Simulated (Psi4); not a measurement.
**SiF2 (SMILES F[Si]F), step by step**

We compute a geometry optimisation (singlet SiF2, wB97X-D/def2-SVPD), then the energy (doublet [SiF2]+, U-wB97X-D/def2-SVPD), then a structure relaxation (doublet [SiF2]+, U-wB97X-D/def2-SVPD), then the energy (doublet [SiF2]−, U-wB97X-D/def2-SVPD), then a geometry optimisation (doublet [SiF2]−, U-wB97X-D/def2-SVPD) of F2Si. 

The results are computed with Psi4 1.11.

**What is known from experiment.**

The species is the free difluorosilylene molecule, with a singlet ground state, X ¹A₁. All values are taken from reference works.

Geometry offers the most direct comparison. Microwave spectroscopy gives an equilibrium Si–F distance of 1.590 Å and an equilibrium F–Si–F angle of 100.8° [5], which correspond to the minimum of a calculated potential surface. The effective r₀ angle is 101.0° [4]. The rotational constants A₀ = 1.021, B₀ = 0.294 and C₀ = 0.228 cm⁻¹ [4] belong to the ground vibrational level, so constants computed from a static geometry differ from them by vibrational averaging.

For the gas, the symmetric stretch is given as 853 cm⁻¹ and the bend as 344 cm⁻¹ [3]. A second compilation puts the bend at 345 cm⁻¹, listed with matrix data but possibly from gas-phase work, and the symmetric and antisymmetric stretches of the matrix-isolated molecule at 851.5 and 864.6 cm⁻¹ [2]. These are observed fundamentals. Harmonic frequencies should lie above them, by roughly 10 cm⁻¹ for the stretches and less for the bend. The matrix values also contain a shift due to the host, which a calculation on the free molecule leaves out.

The electric dipole moment of the singlet is 1.23 ± 0.02 D [1].

Two excited states have r₀ structures from electronic spectroscopy. The triplet ³B₁ has a bond length of 1.586 Å and an angle of 113.1°, and the singlet ¹B₁ has 1.601 Å and 115.9° [3]. The origin T₀₀ of the triplet lies 26319.478 cm⁻¹ above the ground state [3]. It connects the lowest vibrational levels of the two states, so its counterpart is the adiabatic energy difference corrected for the change in zero-point energy, not the vertical excitation energy. The singlet A ¹B₁ is excited from the ground state at 225 nm in laser-induced fluorescence on fluorine-containing plasmas [6]. That wavelength marks a vibronic transition and is likewise no measure of the vertical energy.

The enthalpy of formation is much less settled. The values for the gas are −638 ± 6 kJ/mol at 298 K [9], −619 ± 17 kJ/mol from tensimetric work [7], −587.85 kJ/mol [8] and −582 kJ/mol from transpiration measurements [7]. The first two agree within their uncertainties. The last two are older values and carry less weight. With 56 kJ/mol between the extremes, the set can expose a gross error in a computed enthalpy but cannot rank good methods.

The first ionisation energy of 11.29 ± 0.1 eV, from retarding-potential-difference electron impact [10], is an old threshold. Later values are lower, near 10.8 eV, and it is a poor target for calculation.

Sources

[1] a printed reference work, on gas-phase electric dipole moments of inorganic molecules
[2] a printed reference work, on vibrational frequencies of triatomic metal halides
[3] a printed reference work, on spectroscopy of triatomic heavy carbene analogs
[4] a printed reference work, on rotational constants and geometry of small molecules
[5] a printed reference work, on gas-phase molecular structures of inorganic molecules
[6] a printed reference work, on laser-induced fluorescence detection of plasma species
[7] a printed reference work, on structures and heats of formation of silylenes
[8] a printed reference work, on thermochemical and exergy tables of inorganic chemicals
[9] a printed reference work, on enthalpies of formation of free radicals
[10] a printed reference work, on ionization and appearance potentials of silicon compounds

The runs below aren't set against these values.

## 1. The structure to begin with

SiF2 has 3 atoms, charge 0, and is taken as a singlet. SMILES: `F[Si]F`. Geometry: relaxed at PBE0-D4/def2-TZVP. The run starts from this shape.

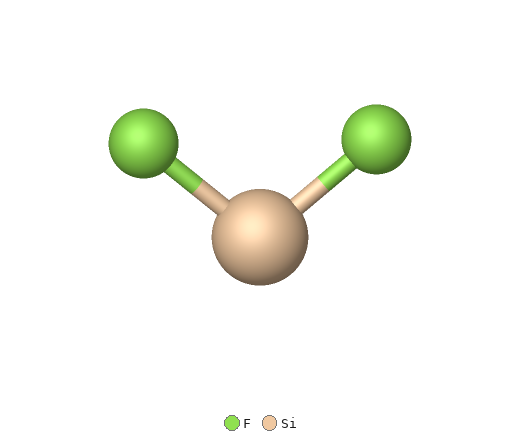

Viewed from a chosen angle; fluorine green, silicon light orange.

## 2. A structure relaxation at wB97X-D/def2-SVPD (density fitting) (run 1)

The input, job.inp:

```
memory 1600 MB

molecule system {
  0 1
  F      0.31426145     2.35611053     0.43350317
  Si    -1.12419807    -0.08768329    -0.62379859
  F      0.80993662    -2.26842724     0.19029542
  units bohr
  symmetry c1
}

set globals {
  basis def2-SVPD
}

result, w = opt("wb97x-d", return_wfn=True)
```

Started as:

```sh
$ psi4 -n 1 job.inp job.out
```

job.out:

```text
[...]
  Running in c1 symmetry.
[...]
  Nuclear repulsion =  100.658413757844158
[...]
  Multiplicity = 1
[...]
  Nalpha       = 16
  Nbeta        = 16
[...]
    Number of basis functions: 70
[...]
   @DF-RKS iter   1:  -488.87736657947704   -5.61642e-01   7.37688e-03 ADIIS/DIIS
[...]
   @DF-RKS iter   6:  -488.96764350178825   -2.27374e-12   4.16692e-09 DIIS
[...]
    Orbital Energies [Eh]
    ---------------------
    Doubly Occupied:
       1A    -66.373710     2A    -24.833295     3A    -24.833280
       4A     -5.492386     5A     -3.842248     6A     -3.840345
       7A     -3.836016     8A     -1.293962     9A     -1.272795
      10A     -0.661915    11A     -0.592547    12A     -0.563412
      13A     -0.560424    14A     -0.531802    15A     -0.515932
      16A     -0.387536
[...]
  @DF-RKS Final Energy:  -488.96764350178825
   => Energetics <=
    Nuclear Repulsion Energy =             98.2313177638909565
    One-Electron Energy =                -874.9220167981359282
    Two-Electron Energy =                 317.7553208646697840
    DFT Exchange-Correlation Energy =     -30.0321270751841851
    Empirical Dispersion Energy =          -0.0001382570288793
    VV10 Nonlocal Energy =                  0.0000000000000000
    Total Energy =                       -488.9676435017882454
[...]
 Multipole Moments:
 ------------------------------------------------------------------------------------
     Multipole            Electronic (a.u.)      Nuclear  (a.u.)        Total (a.u.)
 ------------------------------------------------------------------------------------
 L = 1.  Multiply by 2.5417464519 to convert [e a0] to [Debye]
 Dipole X            :          0.2709776           -0.8578653           -0.5868877
 Dipole Y            :          0.0185704           -0.0587891           -0.0402187
 Dipole Z            :          0.0000000            0.0000000            0.0000000
 Magnitude           :                                                    0.5882641
[...]
  -Total Gradient:
     Atom            X                  Y                   Z
    ------   -----------------  -----------------  -----------------
       1       -0.000463055733    -0.000083879455     0.000000000000
       2       -0.000299559979    -0.000020416115    -0.000000000000
       3       -0.000470069034     0.000019823936     0.000000000000
[...]
    Final optimized geometry and variables:
    Molecular point group: c1
    Full point group: Cs
    Geometry (in Bohr), charge = 0, multiplicity = 1:
    F            0.683610361606     2.427030044761    -0.000000000000
    SI          -1.148940377767    -0.078736351646     0.000000000000
    F            1.008311862917    -2.311083398786    -0.000000000000
    Psi4 run time: 0:00:07.75
[...]
```

Standard output:

```text
Optimizer: Optimization complete!
```

Run time: 9 s. Hardware: 1 thread of Intel Xeon 6975P-C (Granite Rapids), shared host; peak memory 0.39 GiB.

Step by step:

| step | energy from the first frame kept (eV) | largest force (eV/Å) |
| --- | --- | --- |
| 0 | 0.0000 | 1.8595 |
| 1 | -0.0490 | 0.5507 |
| 2 | -0.0550 | 0.0556 |
| 3 | -0.0550 | 0.0242 |

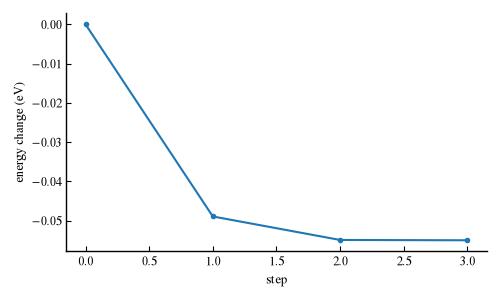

Energy along the run.

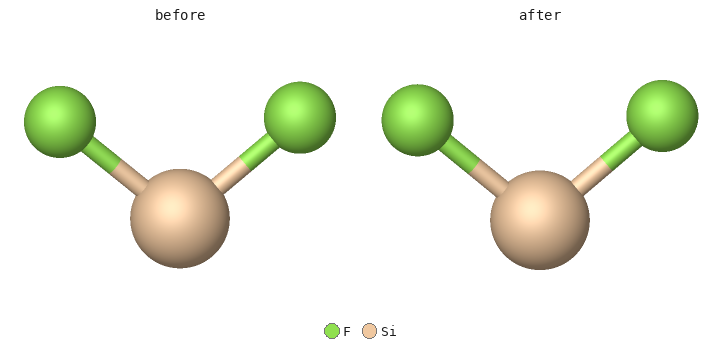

Before and after, at one scale.

After the run. Bond lengths: F1–Si2 1.643 Å, Si2–F3 1.643 Å. Angles: F1–Si2–F3 99.8°.

## 3. The doublet cation: a single-point energy at U-wB97X-D/def2-SVPD (density fitting) (run 2)

The input, f2si.py:

```python
import psi4

psi4.set_memory('1600 MB')
psi4.set_num_threads(1)
psi4.set_output_file('output.dat', False)

molecule = psi4.geometry("""
1 2
F      0.176752     1.271949     0.237904
Si    -0.612606    -0.047783    -0.339925
F      0.444222    -1.223511     0.106665
units angstrom
symmetry c1
""")

options = {'basis': 'def2-SVPD', 'reference': 'uks'}
psi4.set_options(options)

e_tot = psi4.energy('WB97X-D')
print('E =', round(e_tot, 9))
```

Started as:

```sh
$ python f2si.py
```

output.dat:

```text
[...]
  Running in c1 symmetry.
[...]
  Nuclear repulsion =   98.231329488674035
[...]
  Multiplicity = 2
[...]
  Nalpha       = 16
  Nbeta        = 15
[...]
    Number of basis functions: 70
[...]
   @DF-UKS iter   1:  -488.42501937557643   -1.84919e-01   7.47555e-03 ADIIS/DIIS
[...]
   @DF-UKS iter   9:  -488.54887142232411   -2.39364e-08   3.47839e-07 DIIS
[...]
   @S^2 Observed:                7.530213640E-01
[...]
    Orbital Energies [Eh]
    ---------------------
    Alpha Occupied:
       1A    -66.757640     2A    -25.126788     3A    -25.126771
       4A     -5.867873     5A     -4.218761     6A     -4.215217
       7A     -4.213866     8A     -1.578706     9A     -1.556894
      10A     -0.954213    11A     -0.878251    12A     -0.843108
      13A     -0.833906    14A     -0.803858    15A     -0.789285
      16A     -0.732336
    Alpha Virtual:
      17A     -0.320608    18A     -0.215692    19A     -0.167354
      20A     -0.089594    21A     -0.015225    22A     -0.003612
      23A      0.003389    24A      0.029788    25A      0.039059
[...]
  @DF-UKS Final Energy:  -488.54887142232411
   => Energetics <=
    Nuclear Repulsion Energy =             98.2313294886740351
    One-Electron Energy =                -864.9364862783080525
    Two-Electron Energy =                 307.9976148920091532
    DFT Exchange-Correlation Energy =     -29.8411912677177362
    Empirical Dispersion Energy =          -0.0001382569815274
    VV10 Nonlocal Energy =                  0.0000000000000000
    Total Energy =                       -488.5488714223241118
[...]
 Multipole Moments:
 ------------------------------------------------------------------------------------
     Multipole            Electronic (a.u.)      Nuclear  (a.u.)        Total (a.u.)
 ------------------------------------------------------------------------------------
 L = 1.  Multiply by 2.5417464519 to convert [e a0] to [Debye]
 Dipole X            :         -1.0236481           -0.8578651           -1.8815131
 Dipole Y            :         -0.0701438           -0.0587891           -0.1289330
 Dipole Z            :          0.0000000           -0.0000000            0.0000000
 Magnitude           :                                                    1.8859256
[...]
```

Standard output:

```text
E = -488.548871422
```

Wall time 3 s (1 thread of Intel Xeon 6975P-C (Granite Rapids), shared host); peak memory 0.35 GiB.

(Part 1 of 2 ends here.)
